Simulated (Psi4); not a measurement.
# SOF2 (thionyl fluoride) at MP3/aug-cc-pVDZ

What is the vertical ionisation energy of SOF2 (thionyl fluoride) at MP3/aug-cc-pVDZ? 

The results are computed with Psi4 1.11.

**Experimental background.**

Rotational spectroscopy of the gas gives, in the A-reduction, $A = 8614.8$ MHz, $B = 8356.95$ MHz and $C = 4952.94$ MHz, as compiled in a reference work [4]. These constants include vibrational averaging, which usually leaves them a few tenths of a percent below those of the static equilibrium structure. That difference far exceeds the last digits quoted, so a calculation without vibrational corrections should not be judged by them.

The molecule is pyramidal, with sulfur at the apex. Compiled bond lengths are $141.2$ pm for S–O [1] and $1.585 \pm 0.005$ Å for S–F [2]. The F–S–O angle is $106.8^\circ$ [1] and the F–S–F angle $92.8 \pm 1^\circ$ [2]. A rigid molecule built from these four values, with the most abundant isotopes, reproduces the three rotational constants to roughly $0.1\,\%$. This shows that the figures are mutually consistent, but not that they are independent.

The total dipole moment is $1.63$ D, also a compiled value [3]. By symmetry it lies in the mirror plane that contains the S–O bond.

The F 1s binding energy depends most on an outside calibration. Gas-phase photoelectron spectroscopy with Mg K$\alpha$ radiation puts it at $693.6$ eV, on a scale where F 1s of CHF$_3$ lies at $694.4$ eV [5]. Any revision of that reference moves the value equally. A Hartree–Fock orbital energy omits the relaxation around the core hole and so overestimates the binding energy.

Sources

[1] a printed reference work, on bond angles and electron pair repulsion in molecules
[2] a printed reference work, on bond lengths and angles of inorganic molecules
[3] a printed reference work, on dielectric and dipole properties of inorganic substances
[4] a printed reference work, on rotational and centrifugal distortion constants of asymmetric rotors
[5] a printed reference work, on fluorine core-level binding energies from photoelectron spectroscopy

The runs below aren't set against these values.

### 1 The system as given

SOF2: 4 atoms, total charge 0, spin state singlet. SMILES: `O=S(F)F`. The shape is that of a PBE0-D4/def2-TZVP optimisation.

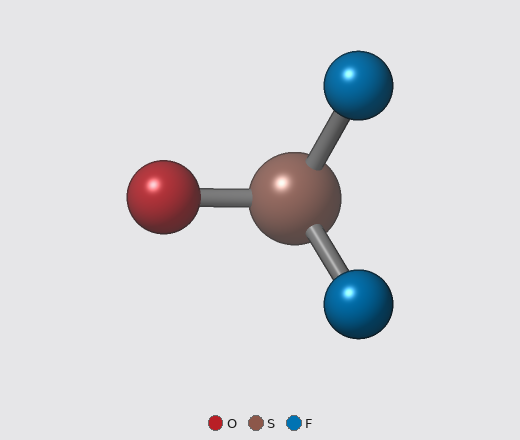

Viewed from a chosen angle; oxygen red, sulfur brown, fluorine blue.

### 2 A single-point energy at MP3/aug-cc-pVDZ

f2os.inp

```
memory 1600 MB

molecule m {
  0 1
  O      1.76198064     0.12585576    -1.92336325
  S     -0.28591556    -0.80540127    -0.46430571
  F     -2.12480805     1.51971775     0.00075589
  F      0.64874298    -0.84017224     2.38691307
  units bohr
  symmetry c1
}

set puream true
set e_convergence 1e-09
set d_convergence 1e-08
set scf_type pk
set num_frozen_docc 8
set mp_type conv

energy('mp3/aug-cc-pVDZ')
print_variables()
```

Run with:

```sh
psi4 -i f2os.inp -o f2os.out -n 1
```

f2os.out:

```text
[...]
  Running in c1 symmetry.
[...]
  Nuclear repulsion =  193.929517276310037
[...]
  Multiplicity = 1
[...]
  Nalpha       = 21
  Nbeta        = 21
[...]
    Number of basis functions: 96
[...]
   @RHF iter   1:  -671.08755620206284   -4.46918e-02   6.38045e-03 DIIS/ADIIS
[...]
   @RHF iter  12:  -671.23816867519758   -6.25278e-12   5.01611e-09 DIIS
[...]
    Orbital Energies [Eh]
    ---------------------
    Doubly Occupied:
       1A    -92.267287     2A    -26.379018     3A    -26.378997
       4A    -20.620492     5A     -9.238306     6A     -6.920282
       7A     -6.919692     8A     -6.915799     9A     -1.721147
      10A     -1.661236    11A     -1.466338    12A     -0.990901
      13A     -0.823699    14A     -0.797846    15A     -0.773741
      16A     -0.721965    17A     -0.709149    18A     -0.686567
      19A     -0.609305    20A     -0.560675    21A     -0.498150
[...]
  @RHF Final Energy:  -671.23816867519758
   => Energetics <=
    Nuclear Repulsion Energy =            193.9295172763100368
    One-Electron Energy =               -1315.0141876827131000
    Two-Electron Energy =                 449.8465017312055352
    Total Energy =                       -671.2381686751975849
[...]
 Multipole Moments:
 ------------------------------------------------------------------------------------
     Multipole            Electronic (a.u.)      Nuclear  (a.u.)        Total (a.u.)
 ------------------------------------------------------------------------------------
 L = 1.  Multiply by 2.5417464519 to convert [e a0] to [Debye]
 Dipole X            :         -1.1815133            0.6345250           -0.5469883
 Dipole Y            :         -0.1497326           -0.4738255           -0.6235582
 Dipole Z            :          1.2249957           -1.2061231            0.0188726
 Magnitude           :                                                    0.8296850
[...]
	SCS-MP2 Total Energy (a.u.)        :  -671.97049243659762
	SOS-MP2 Total Energy (a.u.)        :  -671.95454612945787
[...]
	SOS-PI-MP2 Total Energy (a.u.)     :  -672.00965208747789
[...]
	MP2 Total Energy (a.u.)            :  -672.00238505087725
[...]
	SCS-MP3 Total Energy (a.u.)        :  -671.96788380085604
[...]
	MP3 Total Energy (a.u.)            :  -671.99195050791116
[...]
```

Run time: 19 s. Hardware: 1 thread of Intel Xeon Platinum 8259CL at 2.50GHz (Skylake/Cascade Lake), shared host; peak memory 0.78 GiB.

### 3 The doublet cation, same level

calc.py

```python
import psi4

psi4.set_memory('1600 MB')
psi4.set_num_threads(1)
psi4.core.set_output_file('f2os.out', False)

mol = psi4.geometry("""
1 2
O
S 1 1.418942
F 2 1.587883 1 106.45498
F 2 1.587906 1 106.44924 3 -98.30188
units angstrom
symmetry c1
""")

psi4.set_options({
    'basis': 'aug-cc-pVDZ',
    'reference': 'uhf',
    'puream': True,
    'e_convergence': 1e-09,
    'd_convergence': 1e-08,
    'scf_type': 'pk',
    'num_frozen_docc': 8,
    'maxiter': 100,
    'mp_type': 'conv',
})

energy_value, wavefunction = psi4.energy("mp3", return_wfn=True)
print(f'mp3 energy: {energy_value:.10f} Eh')
for k, v in sorted(psi4.core.scalar_variables().items()):
    print(f'{k:45s} {v:18.10f}')
```

Run with:

```sh
python calc.py
```

f2os.out:

```text
[...]
  Running in c1 symmetry.
[...]
  Nuclear repulsion =  193.929513181049799
[...]
  Multiplicity = 2
[...]
  Nalpha       = 21
  Nbeta        = 20
[...]
    Number of basis functions: 96
[...]
   @UHF iter   1:  -670.53526627927772    5.07598e-01   7.31458e-03 ADIIS/DIIS
[...]
   @UHF iter  21:  -670.81773709589618   -7.50333e-12   9.91909e-09 DIIS
[...]
   @S^2 Observed:                7.890791869E-01
[...]
    Orbital Energies [Eh]
    ---------------------
    Alpha Occupied:
       1A    -92.587770     2A    -26.672600     3A    -26.672581
       4A    -21.053909     5A     -9.560226     6A     -7.244342
       7A     -7.239269     8A     -7.236302     9A     -2.013997
      10A     -1.942792    11A     -1.884616    12A     -1.305799
      13A     -1.136917    14A     -1.114984    15A     -1.100266
      16A     -1.035313    17A     -1.006897    18A     -0.984137
      19A     -0.961221    20A     -0.944343    21A     -0.856155
    Alpha Virtual:
      22A     -0.187790    23A     -0.142851    24A     -0.090318
      25A     -0.086243    26A     -0.051243    27A     -0.040869
[...]
  @UHF Final Energy:  -670.81773709589618
   => Energetics <=
    Nuclear Repulsion Energy =            193.9295131810497992
    One-Electron Energy =               -1301.8163084873808657
    Two-Electron Energy =                 437.0690582104349460
    Total Energy =                       -670.8177370958961774
  UHF NO Occupations:
  HONO-2 :   19  A 1.9985461
  HONO-1 :   20  A 1.9845130
[...]
 Multipole Moments:
 ------------------------------------------------------------------------------------
     Multipole            Electronic (a.u.)      Nuclear  (a.u.)        Total (a.u.)
 ------------------------------------------------------------------------------------
 L = 1.  Multiply by 2.5417464519 to convert [e a0] to [Debye]
 Dipole X            :         -0.1083545            0.8036247            0.6952702
 Dipole Y            :         -0.0937365            0.6948361            0.6010996
 Dipole Z            :          0.8195053           -0.9763481           -0.1568428
 Magnitude           :                                                    0.9323739
[...]
	SCS-MP2 Total Energy (a.u.)        :  -671.49714820238637
	SOS-MP2 Total Energy (a.u.)        :  -671.48355385850164
[...]
	SOS-PI-MP2 Total Energy (a.u.)     :  -671.53477053254824
[...]
	MP2 Total Energy (a.u.)            :  -671.52433689015538
[...]
	SCS-MP3 Total Energy (a.u.)        :  -671.49837479934718
[...]
	MP3 Total Energy (a.u.)            :  -671.52924327799860
[...]
```

Run time: 29 s. Hardware: 1 thread of Intel Xeon Platinum 8259CL at 2.50GHz (Skylake/Cascade Lake), shared host; peak memory 0.79 GiB.

### 4 Outcome

At MP3/aug-cc-pVDZ, 8 core orbitals frozen:

| quantity | value |
| --- | --- |
| singlet SOF2: total energy | -671.99195 Eh |
| singlet SOF2: HOMO energy (Hartree–Fock orbitals) | -13.56 eV |
| singlet SOF2: LUMO energy (Hartree–Fock orbitals) | 1.82 eV |
| singlet SOF2: HOMO–LUMO gap (Hartree–Fock orbitals) | 15.37 eV |
| singlet SOF2: correlation energy (8 core orbitals frozen) | -753.8 mEh |
| doublet cation: total energy | -671.52924 Eh |
| doublet cation: HOMO energy (Hartree–Fock orbitals) (highest over α and β) | -23.30 eV |
| doublet cation: LUMO energy (Hartree–Fock orbitals) (lowest over α and β) | -9.44 eV |
| doublet cation: correlation energy (8 core orbitals frozen) | -711.5 mEh |
| doublet cation: ⟨S²⟩ of the reference determinant | 0.789 |
| vertical ionisation energy (to the doublet cation) | 12.591 eV |

What this shows: The vertical ionisation energy comes to 12.59 eV (290 kcal/mol).
